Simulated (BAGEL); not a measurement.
# SiCl4 (SMILES Cl[Si](Cl)(Cl)Cl) at PBE0/cc-pVDZ (density fitting with qzvpp-jkfit)

Aim: the energy change on altering one bond length of SiCl4 at PBE0/cc-pVDZ (density fitting with qzvpp-jkfit), from 2 runs. 

The results are computed with BAGEL 1.2.2.

7 further runs of the same task are left out: 4 that didn't finish, 3 set aside as unsound or not needed. Runs told in other sessions of the task aren't counted.

**Experimental background.**

Silicon tetrachloride is a tetrahedral molecule, described here mainly in the gas phase by values compiled in reference works, which serve for orientation rather than as fine tests. The Si–Cl bond length is 202.0 pm [5].

Photoelectron spectroscopy of the valence shell gives an adiabatic ionisation energy of 11.79 ± 0.01 eV for the 1t₁ orbital [1]. The vertical value for the same orbital is 12.12 ± 0.02 eV [1], which is 0.33 eV higher, so the two should not be interchanged in a comparison. Further vertical energies include 13.03 ± 0.03 eV for 3t₂, 15.27 ± 0.01 eV for 2t₂ and 18.10 ± 0.02 eV for 2a₁ [1].

In the core region, the Si 2p binding energy of the gas is 110.3 eV, also from photoelectron spectroscopy [7]. Spin–orbit coupling, absent from a scalar-relativistic calculation, places 2p₃/₂ roughly 0.2 eV below the weighted mean of the Si 2p level and 2p₁/₂ roughly 0.4 eV above it.

The compiled vibrational frequencies, which probably come from Raman spectra of the liquid, are 150 cm⁻¹ for the doubly degenerate bend, 221 cm⁻¹ for the triply degenerate bend and 424 cm⁻¹ for the symmetric stretch [8]. For the triply degenerate stretch the same compilation gives 608 cm⁻¹ [8], an older value that is low beside the usual gas-phase one near 620 cm⁻¹.

The enthalpy of formation of the gas from the elements is tabulated as −657.0 kJ/mol [2] and as −662.75 kJ/mol [3], a difference of 5.75 kJ/mol. An older compiled value at 298.15 K, −150 ± 1 kcal/mol [4], is about 30 to 35 kJ/mol less negative than these, well outside its stated uncertainty, and is doubtful.

The tabulated mean Si–Cl bond energy is 381 kJ/mol [6], which is low beside the mean of roughly 400 kJ/mol that follows from the first two formation enthalpies above. It is also well below the energy needed to remove the first chlorine atom from SiCl₄ and is not to be compared with a calculated first dissociation energy.

Sources

[1] a printed reference work, on photoelectron ionization energies of small inorganic molecules
[2] a printed reference work, on standard thermodynamic data of inorganic and organic substances
[3] a printed reference work, on thermochemical and exergy tables of inorganic chemicals
[4] a printed reference work, on thermodynamic tables of gaseous halides and elements
[5] a printed reference work, on bond lengths and angles of period 3 molecules
[6] a printed reference work, on properties and production of silicon halides
[7] a printed reference work, on core-level binding energies from photoelectron spectroscopy
[8] a printed reference work, on molecular constants of gaseous chlorine compounds

This is context; the session makes no direct comparison.

## Step 1: The system as given

SiCl4: 5 atoms, total charge 0, spin state singlet. As SMILES, `Cl[Si](Cl)(Cl)Cl`. The shape is that of a PBE0-D4/def2-TZVP optimisation.

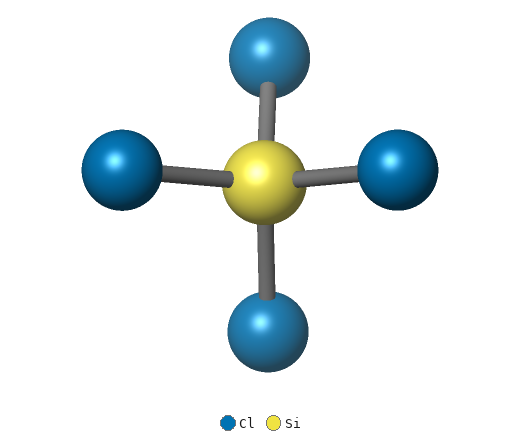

The structure, seen from a chosen angle (chlorine blue, silicon yellow).

## Step 2: A single-point energy at PBE0/cc-pVDZ (density fitting with qzvpp-jkfit)

Input file input.json:

```json
{ "bagel" : [

{
  "title" : "molecule",
  "basis" : "cc-pvdz.json",
  "df_basis" : "qzvpp-jkfit",
  "angstrom" : true,
  "geometry" : [
    { "atom" : "Cl", "xyz" : [      -0.962600,      -0.087600,       1.762300 ] },
    { "atom" : "Si", "xyz" : [       0.010000,      -0.014700,      -0.008300 ] },
    { "atom" : "Cl", "xyz" : [       1.655400,      -1.185900,       0.078100 ] },
    { "atom" : "Cl", "xyz" : [      -1.212100,      -0.676900,      -1.476100 ] },
    { "atom" : "Cl", "xyz" : [       0.559300,       1.891400,      -0.397500 ] }
  ]
},

{ "title" : "ks", "xc_func" : "pbe0" },

{ "title" : "print", "file" : "orbitals.molden", "orbitals" : true }

]}
```

The basis set cc-pVDZ is read from a file made from the Basis Set Exchange's data (not shown).

Run with:

```sh
$ BAGEL_NUM_THREADS=1 BAGEL input.json > input.out
```

Log:

```text
* using 1 threads per process

  ===============================================================
  ===============================================================

  *** Geometry ***

  { "atom" : "Cl", "xyz" : [     -1.819050,     -0.165540,      3.330264 ] },
  { "atom" : "Si", "xyz" : [      0.018897,     -0.027779,     -0.015685 ] },
  { "atom" : "Cl", "xyz" : [      3.128253,     -2.241026,      0.147588 ] },
  { "atom" : "Cl", "xyz" : [     -2.290537,     -1.279156,     -2.789425 ] },
  { "atom" : "Cl", "xyz" : [      1.056924,      3.574228,     -0.751166 ] },

  Number of auxiliary basis functions:      640

  Since a DF basis is specified, we compute 2- and 3-index integrals:
    o Being stored without compression. Storage requirement is 0.041 GB

  Number of basis functions:       90
  Number of electrons      :       82

    * METHOD: MOLECULE                             0.67

  *** Kohn-Sham DFT ***

    * Removing 10237 points whose weight is below 1.00e-10
    * Grid points: 64293

  === Nuclear Repulsion ===
   527.1779773594

       - DIIS with orbital gradients will be used.

  === KS iteration (pbe0 / cc-pvdz.json) ===
      0      -2103.47557797          0.12212276           0.66
      1      -2111.29351653          0.09803359           0.61
      2      -2105.36248392          0.11961929           0.62
      3      -2128.93228008          0.02119227           0.61
      4      -2129.62695030          0.01149368           0.61
      5      -2129.77331155          0.00412029           0.61
      6      -2129.78261210          0.00191956           0.61
      7      -2129.78596393          0.00004437           0.61
      8      -2129.78597119          0.00000674           0.61
      9      -2129.78597127          0.00000133           0.61
     10      -2129.78597127          0.00000061           0.61
     11      -2129.78597127          0.00000003           0.61
     12      -2129.78597127          0.00000002           0.61
     13      -2129.78597127          0.00000000           0.61
    * SCF iteration converged.

    * Permanent dipole moment:
           (    0.000045,    -0.000122,    -0.000042) a.u.

    * METHOD: KS                                   9.20

    * METHOD: PRINT                                0.03

  ===============================================================
```

Run time: 10 s. Hardware: 1 thread of Arm Neoverse N1, shared host; peak memory 0.36 GiB.

## Step 3: The distorted shape

Input file calc.json:

```json
{ "bagel" : [

{
  "title" : "molecule",
  "basis" : "cc-pvdz.json",
  "df_basis" : "qzvpp-jkfit",
  "angstrom" : true,
  "geometry" : [
    { "atom" : "Cl", "xyz" : [      -1.621766,      -2.374939,       2.229344 ] },
    { "atom" : "Si", "xyz" : [      -0.649166,      -2.302039,       0.458744 ] },
    { "atom" : "Cl", "xyz" : [       0.996234,      -3.473239,       0.545144 ] },
    { "atom" : "Cl", "xyz" : [      -1.871266,      -2.964239,      -1.009056 ] },
    { "atom" : "Cl", "xyz" : [       0.559300,       1.891400,      -0.397500 ] }
  ]
},

{
  "title" : "ks",
  "xc_func" : "pbe0"
},

{
  "title" : "print",
  "file" : "orbitals.molden",
  "orbitals" : true
}

]}
```

The basis set cc-pVDZ is read from a file made from the Basis Set Exchange's data (not shown).

Run with:

```sh
$ BAGEL_NUM_THREADS=1 BAGEL calc.json > calc.out
```

Log:

```text
* using 1 threads per process

  ===============================================================
  ===============================================================

  *** Geometry ***

  { "atom" : "Cl", "xyz" : [     -3.064694,     -4.487984,      4.212850 ] },
  { "atom" : "Si", "xyz" : [     -1.226746,     -4.350223,      0.866901 ] },
  { "atom" : "Cl", "xyz" : [      1.882609,     -6.563470,      1.030173 ] },
  { "atom" : "Cl", "xyz" : [     -3.536180,     -5.601600,     -1.906839 ] },
  { "atom" : "Cl", "xyz" : [      1.056924,      3.574228,     -0.751166 ] },

  Number of auxiliary basis functions:      640

  Since a DF basis is specified, we compute 2- and 3-index integrals:
    o Being stored without compression. Storage requirement is 0.041 GB

  Number of basis functions:       90
  Number of electrons      :       82

    * METHOD: MOLECULE                             0.65

  *** Kohn-Sham DFT ***

    * Removing 8461 points whose weight is below 1.00e-10
    * Grid points: 66069

  === Nuclear Repulsion ===
   438.1745395093

       - DIIS with orbital gradients will be used.

  === KS iteration (pbe0 / cc-pvdz.json) ===
      0      -2089.84651561          0.10283579           0.66
      1      -2011.99079299          0.07412925           0.62
      2      -1917.43490702          0.09718657           0.62
      3      -2109.78871305          0.04796955           0.62
      4      -2121.84461808          0.02251260           0.62
      5      -2129.08401279          0.01189209           0.62
      6      -2129.48964453          0.00359157           0.62
      7      -2129.40753043          0.00903456           0.62
      8      -2129.59091183          0.00249328           0.62
      9      -2129.58368234          0.00232070           0.62
     10      -2129.59613568          0.00129485           0.62
     11      -2129.59874130          0.00070458           0.62
     12      -2129.59860296          0.00073415           0.62
     13      -2129.59876272          0.00066759           0.62
     14      -2129.59961792          0.00015651           0.62
     15      -2129.59965390          0.00008871           0.62
     16      -2129.59967220          0.00000362           0.62
     17      -2129.59967220          0.00000127           0.62
     18      -2129.59967221          0.00000113           0.62
     19      -2129.59967221          0.00000017           0.62
     20      -2129.59967221          0.00000003           0.62
     21      -2129.59967221          0.00000002           0.62
     22      -2129.59967221          0.00000001           0.62
    * SCF iteration converged.

    * Permanent dipole moment:
           (    0.788283,     2.735149,    -0.558540) a.u.

    * METHOD: KS                                  14.85

    * METHOD: PRINT                                0.03

  ===============================================================
```

Wall time 16 s (1 thread of Arm Neoverse N1, shared host); peak memory 0.37 GiB.

## Step 4: Outcome

Level: PBE0/cc-pVDZ (density fitting with qzvpp-jkfit).

```
                                                           quantity           value
                                          first shape: total energy  -2129.78597 Eh
                                         first shape: dipole moment          0.00 D
                                           first shape: HOMO energy        -9.52 eV
                                           first shape: LUMO energy        -0.53 eV
                                         first shape: HOMO–LUMO gap         8.98 eV
                                      distorted shape: total energy  -2129.59967 Eh
                                     distorted shape: dipole moment          7.37 D
                                       distorted shape: HOMO energy        -7.25 eV
                                       distorted shape: LUMO energy        -5.95 eV
                                     distorted shape: HOMO–LUMO gap         1.30 eV
energy change with the Si2–Cl5 bond stretched from 2.021 to 4.447 Å        5.069 eV
```

**Reading.** One bond (distorted shape) is far stretched, which a spin-restricted single reference describes badly; a broken-symmetry solution may lie lower. With the Si2–Cl5 bond stretched from 2.021 to 4.447 Å the energy rises by 5.07 eV (489 kJ/mol). The first shape isn't relaxed at this level, so the change isn't measured from a minimum. A restricted reference can't describe the breaking bond well at this length.
